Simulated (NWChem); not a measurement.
# SiH4 (silane) at PBE0/def2-TZVP

What is the vertical ionisation energy of SiH4 (silane) at PBE0/def2-TZVP? 

The calculation is run with NWChem 7.3.0.

8 further runs of the same task are left out: 8 set aside as unsound or not needed.

**Experimental background.**

All values here are for the gas-phase molecule and come from reference works, so they suit general comparison rather than fine tests. The Si–H bond length is given as 1.480 ± 0.005 Å [3], with 1.479 Å [1] and 1.481 Å [2] beside it.

The vibrational fundamentals include the symmetric stretch ν₁ (a₁) at 2187.0 cm⁻¹, the antisymmetric stretch ν₃ (t₂) at 2190.6 cm⁻¹ and the bend ν₄ (t₂) at 914.2 cm⁻¹ [7]. Anharmonicity puts the observed stretches roughly 80 cm⁻¹ below harmonic frequencies, far more than the gap between the two.

The standard enthalpy of formation of the gas is 34.3 kJ/mol [4]; another compilation gives 8.2 kcal/mol at 298.15 K [6], which is the same value within rounding. Relative to a static reaction energy from solid silicon and H₂, zero-point motion raises the enthalpy by about 20 kJ/mol, and thermal terms at room temperature lower it by about 10 kJ/mol.

The first ionisation energy is 11.00 ± 0.02 eV [10]. This corresponds to the adiabatic threshold; vertical ionisation lies more than 1 eV higher, because the cation distorts strongly from the tetrahedral shape.

For the Si 2p core level, Rydberg series limits in soft X-ray absorption lie at 107.2 eV (2p₃/₂) and 107.8 eV (2p₁/₂) [9]. The difference of 0.6 eV is the spin-orbit splitting. Photoelectron spectroscopy gives a Si 2p binding energy of 107.1 eV [12], slightly below both limits.

Gas-kinetic measurements give Arrhenius activation energies for hydrogen abstraction. For attack by CF₃ they are 4.9 kcal/mol with SiH₄ and 6.0 kcal/mol with SiD₄; for CH₃ they are 6.9 and 8.2 kcal/mol [8]. Deuteration thus raises the activation energy by 1.1 and 1.3 kcal/mol, in the direction expected from the lower zero-point energy of the Si–D bond. These are fitted rate parameters, not classical barrier heights.

The remaining values are less secure. The bend ν₂ (e) is listed at 974.6 cm⁻¹ [7], a little above the usual value of about 970 cm⁻¹. Stretching frequencies of 2180 cm⁻¹ (symmetric) and 2183 cm⁻¹ (antisymmetric) [1] are old and several cm⁻¹ too low. A formation enthalpy of 30.54 kJ/mol [5] is likewise an older figure, below the now usual 34 kJ/mol. The average dipole polarizability of 5.44 × 10⁻²⁴ cm³ [11] is unusually high, the usual value being about 4.8 × 10⁻²⁴ cm³.

Sources

[1] a printed reference work, on XH stretching frequencies of simple hydrides
[2] a printed reference work, on equilibrium geometries of small hydride molecules
[3] a printed reference work, on bond lengths and angles of inorganic molecules
[4] a printed reference work, on standard thermodynamic data of inorganic substances
[5] a printed reference work, on standard thermochemical data of inorganic and organic substances
[6] a printed reference work, on standard thermochemical properties of inorganic compounds
[7] a printed reference work, on vibrational frequencies of small polyatomic molecules
[8] a printed reference work, on gas-phase hydrogen abstraction by radicals from silanes
[9] a printed reference work, on synchrotron absorption and photoionization spectroscopy of molecules
[10] a printed reference work, on ionisation energies of gas-phase atoms and small molecules
[11] a printed reference work, on average electric dipole polarizabilities of molecules
[12] a printed reference work, on core-level binding energies from photoelectron spectroscopy

The runs below aren't set against these values.

### 1 The system as given

SiH4: 5 atoms, total charge 0, spin state singlet. As SMILES, `[SiH4]`. Geometry: relaxed at PBE0-D4/def2-TZVP.

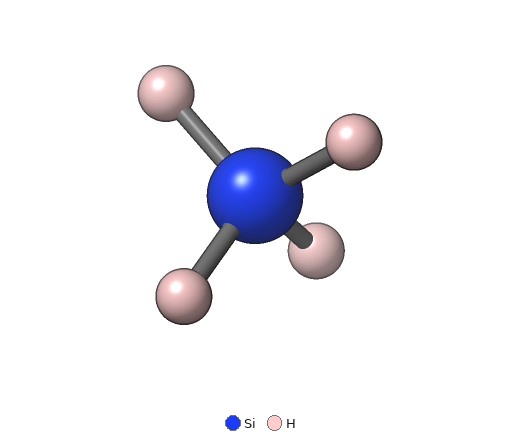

The structure, seen from a chosen angle (silicon blue, hydrogen pink).

### 2 The energy at PBE0/def2-TZVP

Input file nw.nw:

```
start nw
memory total 2200 mb
charge 0

geometry units angstrom noautosym nocenter noautoz
 Si       0.000000       0.000000      -0.000100
 H        0.967600      -0.688400       0.890900
 H       -1.331000       0.044900       0.656000
 H       -0.105100      -0.740300      -1.282600
 H        0.468500       1.383800      -0.264200
end

basis spherical bse
 * library def2-TZVP
end

dft
 xc pbe0
 mult 1
 grid fine
 convergence energy 0.01
 iterations 100
 mulliken
 noprint "final vectors analysis"
end

task dft energy
```

On the command line:

```sh
$ nwchem nw.nw > nw.out
```

The program printed:

```text
[...]
          Wavefunction type:  closed shell.
          No. of atoms     :     5
          No. of electrons :    18
[...]
          Charge           :     0
          Spin multiplicity:     1
[...]
          AO basis - number of functions:    61
[...]
              XC Information
              --------------
                         PBE0 Method XC Functional
                     Hartree-Fock (Exact) Exchange  0.250
          PerdewBurkeErnzerhof Exchange Functional  0.750
            Perdew 1991 LDA Correlation Functional  1.000 local
           PerdewBurkeErnz. Correlation Functional  1.000 non-local
[...]
 d= 0,ls=0.0,diis     1   -291.7441663242 -3.13D+02  3.56D-03  2.08D-01     0.8
[...]
 d= 0,ls=0.0,diis     6   -291.7553222581 -5.87D-08  2.62D-06  6.71D-08     3.1
         Total DFT energy =     -291.755322258057
      One electron energy =     -445.788144005367
           Coulomb energy =      155.003319844278
    Exchange-Corr. energy =      -22.241087907425
 Nuclear repulsion energy =       21.270589810457
[...]
      Total Density - Mulliken Population Analysis
     ---------------------------------------------
    Atom       Charge   Shell Charges
 -----------   ------   -------------------------------------------------------
    1 Si  14    13.93   2.00  0.57  1.40  0.91  0.45  4.13  1.69  0.60  1.53  0.44  0.10  0.09  0.01
    2 H    1     1.02   0.24  0.55  0.22  0.01
    3 H    1     1.02   0.24  0.55  0.22  0.01
    4 H    1     1.02   0.24  0.55  0.22  0.01
    5 H    1     1.02   0.24  0.55  0.22  0.01
[...]
```

Wall time 3.9 s (1 thread of AMD EPYC 7R43 (Zen 3), shared host); peak memory 0.11 GiB.

### 3 The doublet cation at the same level

Input file h4si.nw:

```
start h4si
memory stack 880 mb heap 220 mb global 1100 mb
charge 1

geometry units atomic noautosym nocenter noautoz
  Si     0.00000000     0.00000000    -0.00018897
  H      1.82849900    -1.30088746     1.68355700
  H     -2.51522547     0.08484870     1.23966034
  H     -0.19861022    -1.39896425    -2.42376273
  H      0.88533669     2.61500301    -0.49926564
end

basis spherical bse
  * library def2-TZVP
end

dft
  xc pbe0
  mult 2
  grid fine
  convergence energy 0.01
  maxiter 100
  mulliken
  print low
end

task dft energy
```

On the command line:

```sh
$ nwchem h4si.nw > h4si.out
```

The program printed:

```text
[...]
 d= 0,ls=0.0,diis     1   -291.1375302141 -3.12D+02  9.05D-03  1.10D+00     1.0
[...]
 d= 0,ls=0.0,diis    13   -291.2984792855 -4.05D-06  5.54D-06  1.46D-08     9.3
[...]
         Total DFT energy =     -291.298479285546
      One electron energy =     -440.231938896619
           Coulomb energy =      149.581603836870
    Exchange-Corr. energy =      -21.918732510768
 Nuclear repulsion energy =       21.270588284971
[...]
      Total Density - Mulliken Population Analysis
     ---------------------------------------------
    Atom       Charge   Shell Charges
 -----------   ------   -------------------------------------------------------
    1 Si  14    13.75   2.00  0.57  1.39  1.02  0.44  4.13  1.69  0.58  1.47  0.27  0.10  0.09  0.01
    2 H    1     0.81   0.22  0.49  0.09  0.01
    3 H    1     0.81   0.22  0.49  0.09  0.01
    4 H    1     0.81   0.22  0.49  0.09  0.01
    5 H    1     0.81   0.22  0.49  0.09  0.01
[...]
      <S2> =      0.7619 (Exact =     0.7500)
[...]
```

Run time: 10 s. Hardware: 1 thread of AMD EPYC 7R43 (Zen 3), shared host; peak memory 0.11 GiB.

### 4 What came out

Level: PBE0/def2-TZVP.

| quantity | value |
| --- | --- |
| singlet SiH4: total energy | -291.75532 Eh |
| singlet SiH4: dipole moment | 0.00 D |
| doublet cation: total energy | -291.29848 Eh |
| doublet cation: ⟨S²⟩ | 0.762 |
| vertical ionisation energy (to the doublet cation) | 12.431 eV |

In words: Removing an electron at fixed nuclei costs 12.43 eV (1199 kJ/mol).
